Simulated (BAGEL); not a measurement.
**RI-MP2/def2-SVPD (density fitting with qzvpp-jkfit) run of BCl3 (SMILES ClB(Cl)Cl)**

Aim: the energy change on altering one bond length of BCl3 at RI-MP2/def2-SVPD (density fitting with qzvpp-jkfit), from 2 runs. 

The results are computed with BAGEL 1.2.2.

**What is known from experiment.**

Boron trichloride is a planar, trigonal molecule (D₃h) in which three equal B–Cl σ bonds are supplemented by π donation from chlorine into the otherwise empty boron p orbital.

The bond length from gas electron diffraction is 1.742 Å [6]. An older compiled value, 1.72 ± 0.01 Å [5], is short against the modern distance of about 1.74 Å, and the diffraction value is to be preferred. Being averaged over vibration, the latter exceeds the equilibrium distance by some thousandths of an ångström, which matters at the precision quoted.

The π system and the chlorine lone pairs appear in compiled ultraviolet photoelectron data for the gas. The first ionisation, from the in-plane lone-pair orbital 1a₂′, has an adiabatic energy of 11.64 ± 0.02 eV and a vertical energy of 11.73 ± 0.01 eV [4]. For the band assigned to 1e″, the out-of-plane lone pairs, the corresponding energies are 12.19 ± 0.04 and 12.39 ± 0.02 eV [4]; this assignment is disputed, and another study gives the band to the in-plane orbital 3e′. The π-bonding orbital 1a₂″ follows at 14.22 ± 0.02 eV adiabatic and 14.42 ± 0.01 eV vertical [4]. The vertical energies are the ones to set beside a calculation that keeps the cation at the neutral geometry; the adiabatic ones call for a relaxed cation.

The strength of the bonds is reflected in the enthalpy of formation of the gas from the elements, compiled as −96.5 kcal/mol at 298 K [1, 2]. The value of −403.76 kJ/mol in another reference work [3] is the same figure in other units, so the three entries are best counted as one.

Sources

[1] a printed reference work, on thermochemical data for barium, beryllium, bismuth, boron compounds
[2] a printed reference work, on standard thermodynamic properties of inorganic and organic compounds
[3] a printed reference work, on standard thermodynamic data of inorganic and organic substances
[4] a printed reference work, on ultraviolet photoelectron ionization energies of small molecules
[5] a printed reference work, on bond lengths and angles of inorganic molecules
[6] a printed reference work, on gas-phase structures of small inorganic molecules

The runs below aren't set against these values.

## (1) The molecule

BCl3: 4 atoms, total charge 0, spin state singlet. SMILES: `ClB(Cl)Cl`. The shape comes from GFN2-xTB, which is rough for such elements, and wasn't checked as a minimum.

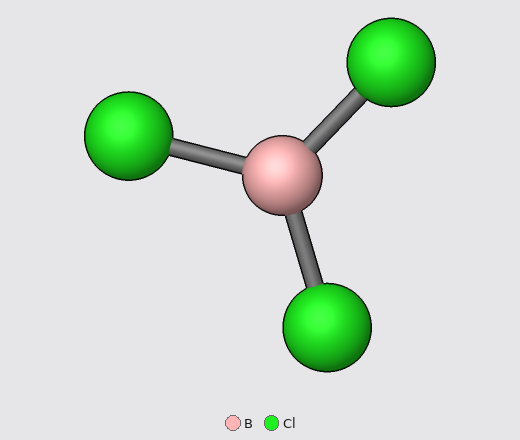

The structure, seen from a chosen angle (boron pink, chlorine green).

## (2) The energy at RI-MP2/def2-SVPD (density fitting with qzvpp-jkfit)

calc.json reads:

```json
{ "bagel" : [

{
  "title" : "molecule",
  "basis" : "def2-svpd.json",
  "df_basis" : "qzvpp-jkfit",
  "angstrom" : "true",
  "geometry" : [
    { "atom" : "B", "xyz" : [    0.000530,    0.000400,    0.004030 ] },
    { "atom" : "Cl", "xyz" : [    1.722160,   -0.027500,    0.011870 ] },
    { "atom" : "Cl", "xyz" : [   -0.837250,    1.505610,   -0.018540 ] },
    { "atom" : "Cl", "xyz" : [   -0.885440,   -1.478510,    0.002640 ] }
  ]
},
{ "title" : "hf" },
{ "title" : "mp2", "ncore" : 16 }

]}
```

The basis set def2-SVPD is read from a file made from the Basis Set Exchange's data (not shown).

Launch:

```sh
$ BAGEL_NUM_THREADS=1 BAGEL calc.json > calc.out
```

The log of the run:

```text
* using 1 threads per process

  ===============================================================
  ===============================================================

  *** Geometry ***

  { "atom" : "B", "xyz" : [      0.001002,      0.000756,      0.007616 ] },
  { "atom" : "Cl", "xyz" : [      3.254411,     -0.051967,      0.022431 ] },
  { "atom" : "Cl", "xyz" : [     -1.582173,      2.845191,     -0.035036 ] },
  { "atom" : "Cl", "xyz" : [     -1.673239,     -2.793979,      0.004989 ] },

  Number of auxiliary basis functions:      459

  Since a DF basis is specified, we compute 2- and 3-index integrals:
    o Being stored without compression. Storage requirement is 0.037 GB

  Number of basis functions:      101
  Number of electrons      :       56

    * METHOD: MOLECULE                             0.20

  *** RHF ***

  === Nuclear Repulsion ===
   232.0686769890

      * DIIS with orbital gradients will be used.

  === RHF iteration (def2-svpd.json) ===
      0      -1402.81082319          0.00647182           0.11
      1      -1402.86593326          0.00287534           0.11
      2      -1402.87157907          0.00103026           0.11
      3      -1402.87242153          0.00026239           0.11
      4      -1402.87247242          0.00004658           0.11
      5      -1402.87247597          0.00000813           0.11
      6      -1402.87247607          0.00000170           0.11
      7      -1402.87247607          0.00000045           0.11
      8      -1402.87247607          0.00000018           0.11
      9      -1402.87247607          0.00000006           0.11
     10      -1402.87247607          0.00000001           0.11
     11      -1402.87247607          0.00000000           0.11
    * SCF iteration converged.

    * Permanent dipole moment:
           (   -0.003466,    -0.002312,    -0.003649) a.u.

    * METHOD: HF                                   1.46

  *** RHF ***

  === Nuclear Repulsion ===
   232.0686769890

      * DIIS with orbital gradients will be used.

  === RHF iteration (def2-svpd.json) ===
      0      -1402.87247607          0.00000000           0.10
    * SCF iteration converged.

    * Permanent dipole moment:
           (   -0.003466,    -0.002312,    -0.003649) a.u.

  === DF-MP2 calculation ===

    * freezing 16 orbitals
    * 3-index integral transformation done
    * assembly done

      MP2 correlation energy:   -0.5181577531      0.05

      MP2 total energy:       -1403.3906338223

    * METHOD: MP2                                  0.27

  ===============================================================
```

Wall time 2.1 s (1 thread of Arm Neoverse V2, shared host); peak memory 0.13 GiB.

## (3) The distorted shape, same level

calc.json reads:

```json
{ "bagel" : [

{
  "title" : "molecule",
  "basis" : "def2-svpd.json",
  "df_basis" : "qzvpp-jkfit",
  "angstrom" : true,
  "geometry" : [
    { "atom" : "B", "xyz" : [       1.063713,       1.775123,       0.005698 ] },
    { "atom" : "Cl", "xyz" : [       2.785343,       1.747223,       0.013538 ] },
    { "atom" : "Cl", "xyz" : [       0.225933,       3.280333,      -0.016872 ] },
    { "atom" : "Cl", "xyz" : [      -0.885440,      -1.478510,       0.002640 ] }
  ]
},

{
  "title" : "hf"
},

{
  "title" : "mp2",
  "ncore" : 16
}

]}
```

The basis set def2-SVPD is read from a file made from the Basis Set Exchange's data (not shown).

Launch:

```sh
$ BAGEL_NUM_THREADS=1 BAGEL calc.json > calc.out
```

The log of the run:

```text
* using 1 threads per process

  ===============================================================
  ===============================================================

  *** Geometry ***

  { "atom" : "B", "xyz" : [      2.010126,      3.354496,      0.010768 ] },
  { "atom" : "Cl", "xyz" : [      5.263535,      3.301773,      0.025583 ] },
  { "atom" : "Cl", "xyz" : [      0.426951,      6.198931,     -0.031883 ] },
  { "atom" : "Cl", "xyz" : [     -1.673239,     -2.793979,      0.004989 ] },

  Number of auxiliary basis functions:      459

  Since a DF basis is specified, we compute 2- and 3-index integrals:
    o Being stored without compression. Storage requirement is 0.037 GB

  Number of basis functions:      101
  Number of electrons      :       56

    * METHOD: MOLECULE                             0.19

  *** RHF ***

  === Nuclear Repulsion ===
   177.9377129338

      * DIIS with orbital gradients will be used.

  === RHF iteration (def2-svpd.json) ===
      0      -1402.49015863          0.01095566           0.11
      1      -1402.34440163          0.01822007           0.11
      2      -1402.64742490          0.00215836           0.11
      3      -1402.65249781          0.00058468           0.11
      4      -1402.65294654          0.00015787           0.11
      5      -1402.65298745          0.00005603           0.11
      6      -1402.65299355          0.00002236           0.11
      7      -1402.65299469          0.00000713           0.11
      8      -1402.65299486          0.00000286           0.11
      9      -1402.65299489          0.00000095           0.11
     10      -1402.65299489          0.00000061           0.11
     11      -1402.65299489          0.00000021           0.11
     12      -1402.65299489          0.00000010           0.11
     13      -1402.65299489          0.00000006           0.10
     14      -1402.65299489          0.00000004           0.11
     15      -1402.65299489          0.00000002           0.11
     16      -1402.65299489          0.00000001           0.11
    * SCF iteration converged.

    * Permanent dipole moment:
           (   -2.346718,    -3.914303,    -0.002022) a.u.

    * METHOD: HF                                   1.99

  *** RHF ***

  === Nuclear Repulsion ===
   177.9377129338

      * DIIS with orbital gradients will be used.

  === RHF iteration (def2-svpd.json) ===
      0      -1402.65299489          0.00000000           0.10
    * SCF iteration converged.

    * Permanent dipole moment:
           (   -2.346719,    -3.914304,    -0.002022) a.u.

  === DF-MP2 calculation ===

    * freezing 16 orbitals
    * 3-index integral transformation done
    * assembly done

      MP2 correlation energy:   -0.5368476174      0.05

      MP2 total energy:       -1403.1898425068

    * METHOD: MP2                                  0.27

  ===============================================================
```

Run time: 2.6 s. Hardware: 1 thread of Arm Neoverse V2, shared host; peak memory 0.13 GiB.

## (4) Outcome

At RI-MP2/def2-SVPD (density fitting with qzvpp-jkfit), 16 core orbitals frozen:

| quantity | value |
| --- | --- |
| first shape: total energy | -1403.39063 Eh |
| first shape: correlation energy (16 core orbitals frozen) | -518.2 mEh |
| distorted shape: total energy | -1403.18984 Eh |
| distorted shape: correlation energy (16 core orbitals frozen) | -536.8 mEh |
| energy change with the B1–Cl4 bond stretched from 1.724 to 3.793 Å | 5.464 eV |

What this shows: One bond (distorted shape) is far stretched, which a spin-restricted single reference describes badly; perturbation theory on it can break down and give far too much correlation. With the B1–Cl4 bond stretched from 1.724 to 3.793 Å the energy rises by 5.46 eV (527 kJ/mol). The first shape isn't relaxed at this level, so the change isn't measured from a minimum. A restricted reference can't describe the breaking bond well at this length.
